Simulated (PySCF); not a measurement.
**Cu2 (SMILES [Cu][Cu]) at B2PLYP/def2-SVPD**

What is the vertical singlet–triplet gap of Cu2 at B2PLYP/def2-SVPD? The job is set up through a Python script.

The results are computed with PySCF 2.14.0.

9 further runs of the same task are left out: 3 that didn't finish, 6 set aside as unsound or not needed.

**What is known from experiment.**

The values below describe the free Cu₂ molecule and are all taken from reference works. The spectroscopic constants refer to its ¹Σg⁺ ground state.

Supersonic beam spectroscopy, applied to dimers in a jet, gives a first ionisation potential of 7.894 ± 0.015 eV [2]. A second compilation lists 7.90 eV [1], the same within that uncertainty. The jet work also gives a harmonic stretching frequency of 266.1 cm⁻¹ [2]. Compiled spectroscopic data put ωe at 266.4 cm⁻¹ [6], while another value from gas-phase spectroscopy is 264.55 cm⁻¹ [3]. These three frequencies span just under 2 cm⁻¹.

Optical spectroscopy of the gas-phase dimer gives an equilibrium bond length of 2.220 Å [2]. A compiled distance of 4.19 a.u. [7] agrees with this to within 0.01 Å. Another compilation has 2.21 Å [6], slightly below the usual 2.22 Å and possibly truncated, so 2.220 Å is the better reference.

High-temperature mass spectrometry gives a dissociation energy D₀ of 2.04 eV, corrected to 0 K with partition functions [3]. Compiled bond energies of 46 kcal/mol [4] and 45 ± 2 kcal/mol [5] correspond to about 2.0 eV, and the mass-spectrometric result lies right at the upper limit of the range quoted for the latter. A well depth Dₑ calculated with fixed nuclei should be compared with D₀ only after subtracting the zero-point energy of the stretch, about 0.02 eV.

Thermochemical tables give a standard enthalpy of formation of 484.2 kJ/mol for the gaseous dimer [8]. This is measured from solid copper, so it combines the cost of vaporising two atoms with the energy regained when they bind, and is not itself a bond energy.

Sources

[1] a printed reference work, on ionic radii, ionisation potentials and electron affinities
[2] a printed reference work, on bond lengths and energies of transition metal dimers
[3] a printed reference work, on spectroscopic constants of transition-metal dimer molecules
[4] a printed reference work, on lone pairs, electronegativity and diatomic bond energies
[5] a printed reference work, on relativistic effects in heavy metal hydrides and dimers
[6] a printed reference work, on molecular orbitals and spectroscopic parameters of dimers
[7] a printed reference work, on real-space finite-difference calculations of diatomic molecules
[8] a printed reference work, on standard thermodynamic properties of inorganic substances

The runs below aren't set against these values.

## (1) The system as given

The species is Cu2 (2 atoms), meant as a singlet with charge 0. As SMILES, `[Cu][Cu]`. The bond length is the measured one.

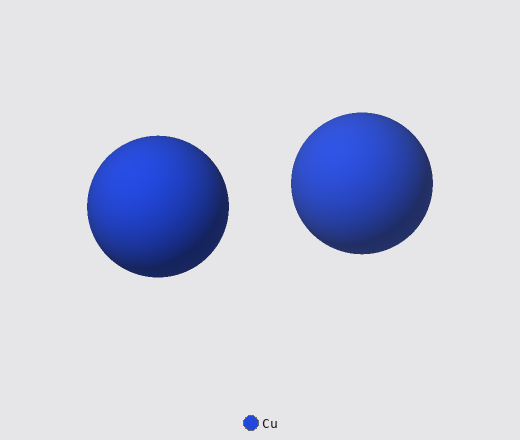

Viewed from a chosen angle; copper blue.

## (2) A single-point energy at B2PLYP/def2-SVPD

Input file input.py:

```python
from pyscf import gto, dft, mp

mol = gto.Mole()
mol.atom = 'Cu 0.000000 0.000000 0.000000; Cu 0.000000 0.000000 2.219700'
mol.verbose = 3
mol.max_memory = 1860
mol.basis = 'def2-svpd'
mol.spin = 0
mol.build()

mf = dft.RKS(mol, xc='0.53*HF + 0.47*B88, 0.73*LYP')
mf.conv_tol = 1e-10
mf.grids.level = 5
mf.kernel()
if not mf.converged:
    mf = mf.newton().run(mf.mo_coeff, mf.mo_occ)

pt = mp.MP2(mf, frozen=10).run()
e_tot = mf.e_tot + 0.27 * pt.e_corr
print('PT2 part  %.8f' % (0.27 * pt.e_corr))
print(f'total energy: {e_tot:.8f} hartree')
```

Run with:

```console
$ OMP_NUM_THREADS=1 python input.py
```

The program printed:

```text
converged SCF energy = -3279.6753881733
E(RMP2) = -3280.60434157892  E_corr = -0.928953405625807
E(SCS-RMP2) = -3280.49881268424  E_corr = -0.823424510942276
PT2 part  -0.25081742
total energy: -3279.92620559 hartree
```

Run time: 6 s. Hardware: 1 thread of Arm Neoverse V1, shared host; peak memory 0.32 GiB.

## (3) The triplet at the same level

Input file calc.py:

```python
from pyscf import gto, dft, mp

mol = gto.M(
    atom='''
Cu     0.000000     0.000000     0.000000
Cu     0.000000     0.000000     4.194625
''',
    basis='def2-svpd',
    verbose=3,
    spin=2,
    unit='bohr',
    max_memory=1860,
)

myscf = dft.UKS(mol)
myscf.xc = '0.53*HF + 0.47*B88, 0.73*LYP'
myscf.conv_tol = 1e-10
myscf.grids.level = 5
myscf.kernel()
if not myscf.converged:
    myscf = myscf.newton().run(myscf.mo_coeff, myscf.mo_occ)

pt = mp.MP2(myscf, frozen=10).run()
energy = myscf.e_tot + 0.27 * pt.e_corr
print('PT2 part  %.8f' % (0.27 * pt.e_corr))
print('E(%s) = %.9f' % ('B2PLYP', energy))
```

Run with:

```console
$ OMP_NUM_THREADS=1 python calc.py
```

The program printed:

```text
WARN: HOMO -0.0600279306909952 >= LUMO -0.202864840335439

converged SCF energy = -3279.61022228823  <S^2> = 2.0026867  2S+1 = 3.0017906
E(UMP2) = -3280.51277027226  E_corr = -0.902547984029792
E(SCS-UMP2) = -3280.40254916131  E_corr = -0.79232687308377
PT2 part  -0.24368796
E(B2PLYP) = -3279.853910244
```

Wall time 11 s (1 thread of Arm Neoverse V1, shared host); peak memory 0.34 GiB.

## (4) Summary of results

At B2PLYP/def2-SVPD, 10 core orbitals frozen:

| quantity | value |
| --- | --- |
| singlet: total energy | -3279.92621 Eh |
| singlet: dipole moment (SCF part) | 0.00 D |
| singlet: HOMO energy (SCF part's orbitals) | -5.76 eV |
| singlet: LUMO energy (SCF part's orbitals) | -0.99 eV |
| singlet: HOMO–LUMO gap (SCF part's orbitals) | 4.77 eV |
| triplet: total energy | -3279.85391 Eh |
| triplet: dipole moment (SCF part) | 0.00 D |
| triplet: HOMO energy (SCF part's orbitals) (highest over α and β) | -4.14 eV |
| triplet: LUMO energy (SCF part's orbitals) (lowest over α and β) | -2.83 eV |
| triplet: ⟨S²⟩ | 2.003 |
| vertical energy of the triplet above the singlet | 1.967 eV |

**Reading.** At this shape the triplet lies 1.97 eV (45 kcal/mol) above the singlet.
